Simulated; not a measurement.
# SiH2 (SMILES [H][Si][H]): levels of theory compared

Aim: a comparison of 6 runs (PBE0/3-21G, UPBE0/3-21G, wB97X/3-21G, UB3LYP/cc-pVDZ, RPA@PBE/3-21G, UCCSD(T)/cc-pVDZ) of SiH2. 

The results are computed with an electronic-structure code.

61 further runs of the same task are left out: 61 set aside as unsound or not needed.

**Experimental background.**

Silylene is a bent molecule with a singlet ground state, in which silicon keeps a lone pair of largely s character and binds the two hydrogens mainly through its p orbitals, so that the H–Si–H angle lies close to a right angle. Reference works give this angle as 92.5° [1] and, for the effective r₀ structure, 92.1° [4]; the Si–H bond length is given as 0.1516 nm [1].

The compiled rotational constants of the ground vibrational level are A₀ = 8.096 cm⁻¹, B₀ = 7.021 cm⁻¹ and C₀ = 3.700 cm⁻¹ [4]. Zero-point motion lowers them slightly, by roughly 2% or less, from the constants of the static equilibrium geometry.

The lone pair also governs the lowest singlet excitation, Ã ¹B₁ ← X̃¹A₁, which promotes one of its electrons into the empty out-of-plane p orbital. Laser-induced fluorescence in silane or disilane plasmas uses excitation at 580 nm [5]. This wavelength pumps a single vibronic band, and is neither an absorption maximum nor a vertical excitation energy.

For the energy of forming the molecule from the elements, a reference work gives an enthalpy of 273 ± 2 kJ/mol for the singlet at 298 K [3]. Older compiled values are lower: kinetic work is quoted at 243, 248, 254 ± 5 and 256 ± 5 kJ/mol [1], and another compilation gives 245.2 ± 15 kJ/mol at 298 K [2]. Later work supports a value near 273 kJ/mol, which is therefore the one to set beside a calculation. The comparison requires the singlet state, since the triplet lies well above it. As compiled figures, these values suit a general check of structure and energetics better than a fine test of method.

Sources

[1] a printed reference work, on structures and heats of formation of silylenes
[2] a printed reference work, on heats of formation of free radicals
[3] a printed reference work, on enthalpies of formation of free radicals
[4] a printed reference work, on rotational constants and geometry of small molecules
[5] a printed reference work, on laser-induced fluorescence detection of plasma species

This is context; the session makes no direct comparison.

**1. The molecule**

The species is SiH2 (3 atoms), meant as a singlet with charge 0. SMILES: `[H][Si][H]`. The H3–Si1 distance was set to 1.856 Å, away from the relaxed value.

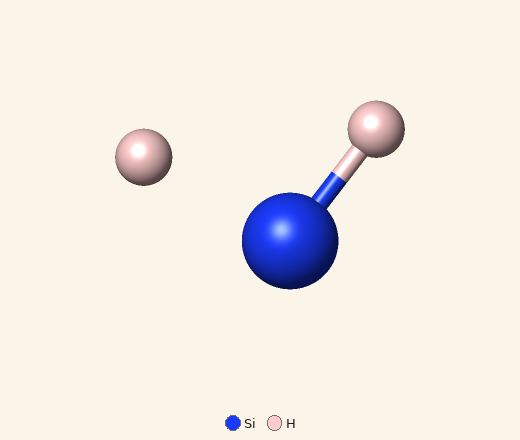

The structure, seen from a chosen angle (silicon blue, hydrogen pink).

**2. The energy at PBE0/3-21G (run 1)**

Contents of run.yaml:

```yaml
crystal:
  periodic: [false, false, false]
  atoms:
    - {symbol: Si, position_ang: [0.285369, -0.017242, -0.899181]}
    - {symbol: H, position_ang: [1.390379, -0.029092, 0.093929]}
    - {symbol: H, position_ang: [-1.115450, 0.028170, 0.318290]}
basis:
  gaussian:
    orbitals: 3-21G.json
accuracy: high
hamiltonian:
  xc: pbe0
```

The basis set 3-21G is read from a file made from the Basis Set Exchange's data (not shown).

Command:

```
$ dft run run.yaml --threads 1 --pin off --max-ram 2610MiB --events-out events.jsonl --progress --plain --runs-dir runs
```

The program printed:

```text
Warning: RAYON_NUM_THREADS=1 ignored (pool sized by the plan → 1); use --threads N
Functional definition: PBE0
  name "PBE0"
  parameter a = 0.25
  parameter kappa = 0.804
  parameter beta = 0.06672455060314922
  exchange = (1 - a)*pbe_x(kappa = kappa, mu = beta*pi^2/3) + a*exact_x
  correlation = pbe_c(beta = beta)
328 factors; integrals over basis functions are off by at most 3.9e-9 eV
mean field evaluation 1: about -7861.7766 eV, gradient 4.6e0 eV
mean field evaluation 2: about -7861.8377 eV, gradient 2.7e0 eV
mean field evaluation 4: about -7861.8767 eV, gradient 5.2e-2 eV
mean field evaluation 8: about -7861.8719 eV, gradient 8.7e-5 eV
mean field evaluation 16: about -7861.8719 eV, gradient 2.0e-8 eV
mean field -7861.87188441 eV, -288.9184627840 hartree, gradient 2.0e-8 eV, S^2 0.000000; 0 other end points of the search recorded, 0 dependent functions left out
reference -7861.87188603 eV, -288.9184628436 hartree; 8, 8 occupied and 9, 9 virtual orbitals, 328 factors
Total energy: -7861.87188603 eV, -288.9184628436 hartree
```

It took 0.52 s on 1 thread of Arm Neoverse V1, shared host.

**3. The energy at UPBE0/3-21G (run 2)**

Contents of job.yaml:

```yaml
basis:
  gaussian:
    orbitals: 3-21G.json
crystal:
  periodic: [false, false, false]
  atoms:
    - symbol: Si
      position_ang: [0.285369, -0.017242, -0.899181]
    - symbol: H
      position_ang: [1.390379, -0.029092, 0.093929]
    - symbol: H
      position_ang: [-1.115450, 0.028170, 0.318290]
magnetization:
  spin_polarized: true
  initial_magnetization: 0
hamiltonian:
  xc: {name: PBE0}
accuracy: high
```

The basis set 3-21G is read from a file made from the Basis Set Exchange's data (not shown).

Command:

```
$ dft run job.yaml --threads 1 --pin off --max-ram 2610MiB --events-out events.jsonl --progress --plain --runs-dir runs
```

The program printed, cut to the lines that bear on the results:

```text
Warning: RAYON_NUM_THREADS=1 ignored (pool sized by the plan → 1); use --threads N
[... 7 set-up lines as earlier in the session ...]
328 factors; integrals over basis functions are off by at most 3.9e-9 eV
mean field evaluation 1: about -7861.7766 eV, gradient 3.3e0 eV
mean field evaluation 2: about -7861.8377 eV, gradient 1.9e0 eV
mean field evaluation 4: about -7861.8767 eV, gradient 3.7e-2 eV
mean field evaluation 8: about -7861.8719 eV, gradient 6.1e-5 eV
mean field evaluation 16: about -7861.7991 eV, gradient 6.4e-1 eV
mean field -7861.87188441 eV, -288.9184627840 hartree, gradient 7.5e-8 eV, S^2 0.000000; 1 other end points of the search recorded, 0 dependent functions left out
reference -7861.87188603 eV, -288.9184628436 hartree; 8, 8 occupied and 9, 9 virtual orbitals, 328 factors
Total energy: -7861.87188603 eV, -288.9184628436 hartree
```

Run time: 1.8 s. Hardware: 1 thread of Arm Neoverse V1, shared host; peak memory 0.099 GiB.

Run 3 isn't shown in full; the table further down has it.

**4. A single-point energy at UB3LYP/cc-pVDZ (run 4)**

Contents of in.yaml:

```yaml
crystal:
  periodic: [false, false, false]
  atoms:
    - symbol: Si
      position_ang: [0.285369, -0.017242, -0.899181]
    - symbol: H
      position_ang: [1.390379, -0.029092, 0.093929]
    - symbol: H
      position_ang: [-1.115450, 0.028170, 0.318290]
basis:
  gaussian: {orbitals: cc-pVDZ}
magnetization: {spin_polarized: true, initial_magnetization: 0}
hamiltonian: {xc: {name: B3LYP}}
accuracy: high
```

Command:

```
$ dft run in.yaml --threads 1 --pin off --max-ram 2610MiB --events-out events.jsonl --progress --plain --runs-dir runs
```

The program printed:

```text
Warning: RAYON_NUM_THREADS=1 ignored (pool sized by the plan → 1); use --threads N
Functional definition: B3LYP
  name "B3LYP"
  parameter a0 = 0.2
  parameter ax = 0.72
  parameter ac = 0.81
  exchange = (1 - a0 - ax)*slater_x + ax*b88_x + a0*exact_x
  correlation = (1 - ac)*vwn_rpa_c + ac*lyp_c
548 factors; integrals over basis functions are off by at most 3.9e-9 eV
mean field evaluation 1: about -7907.5934 eV, gradient 5.9e0 eV
mean field evaluation 2: about -7907.8064 eV, gradient 3.4e0 eV
mean field evaluation 4: about -7907.9332 eV, gradient 1.1e-1 eV
mean field evaluation 8: about -7907.9285 eV, gradient 7.1e-4 eV
mean field evaluation 16: about -7907.9285 eV, gradient 2.9e-8 eV
mean field -7907.92853280 eV, -290.6110133941 hartree, gradient 1.5e-8 eV, S^2 0.000000; 1 other end points of the search recorded, 0 dependent functions left out
reference -7907.92856132 eV, -290.6110144420 hartree; 8, 8 occupied and 20, 20 virtual orbitals, 548 factors
Total energy: -7907.92856132 eV, -290.6110144420 hartree
```

Wall time 1.6 s (1 thread of Arm Neoverse V1, shared host); peak memory 0.1 GiB.

Run 5 isn't shown in full; the table further down has it.

**5. The energy at UCCSD(T)/cc-pVDZ (run 6)**

Contents of in.yaml:

```yaml
crystal:
  periodic: [false, false, false]
  atoms:
    - {symbol: Si, position_ang: [0.285369, -0.017242, -0.899181]}
    - {symbol: H, position_ang: [1.390379, -0.029092, 0.093929]}
    - {symbol: H, position_ang: [-1.115450, 0.028170, 0.318290]}
basis:
  gaussian: {orbitals: cc-pVDZ}
magnetization: {spin_polarized: true, initial_magnetization: 0}
correlation: {method: ccsd_t, frozen_orbitals: {H: 0, Si: 5}}
accuracy: high
scf: {omitted_lower_state_checks: [cluster_reference, increment]}
```

Command:

```
$ dft run in.yaml --threads 1 --pin off --max-ram 2610MiB --events-out events.jsonl --progress --plain --runs-dir runs
```

The program printed:

```text
Warning: RAYON_NUM_THREADS=1 ignored (pool sized by the plan → 1); use --threads N
[... 13 lines left out ...]
5 core orbitals not correlated: weight in the atoms' cores, before any rotation towards them, 1.000 or more for the frozen orbitals, at most 0.000 for the correlated occupied ones
[... 36 lines left out ...]
Total energy: -7894.49372955 eV, -290.1172934808 hartree
Checks for a lower state left out: cluster_reference, increment
```

It took 0.63 s on 1 thread of Arm Neoverse V1, shared host.

**6. All runs side by side**

```
run             level  frozen core orbitals  energy (Eh)  wall time
  1        PBE0/3-21G                     –  -288.918463     0.52 s
  2       UPBE0/3-21G                     –  -288.918463      1.8 s
  3       wB97X/3-21G                     –  -289.032967      2.3 s
  4    UB3LYP/cc-pVDZ                     –  -290.611014      1.6 s
  5     RPA@PBE/3-21G                     5  -288.576277     0.79 s
  6  UCCSD(T)/cc-pVDZ                     5  -290.117293     0.63 s
```

**7. Results**

| quantity | value |
| --- | --- |
| run 6: total energy | -290.11729 Eh |
| run 6: correlation energy (5 core orbitals frozen) | -118.0 mEh |
| run 6: (T) correction | -2.67 mEh |
| run 6: ⟨S²⟩ of the reference determinant | 0.389 |
| run 6: T1 diagnostic | 0.112 |

**Reading.** Totals of different functionals can't be ranked against each other. Spin contamination of the reference: run 6 ⟨S²⟩ = 0.39. All runs together took 7.6 s, the longest 2.3 s.
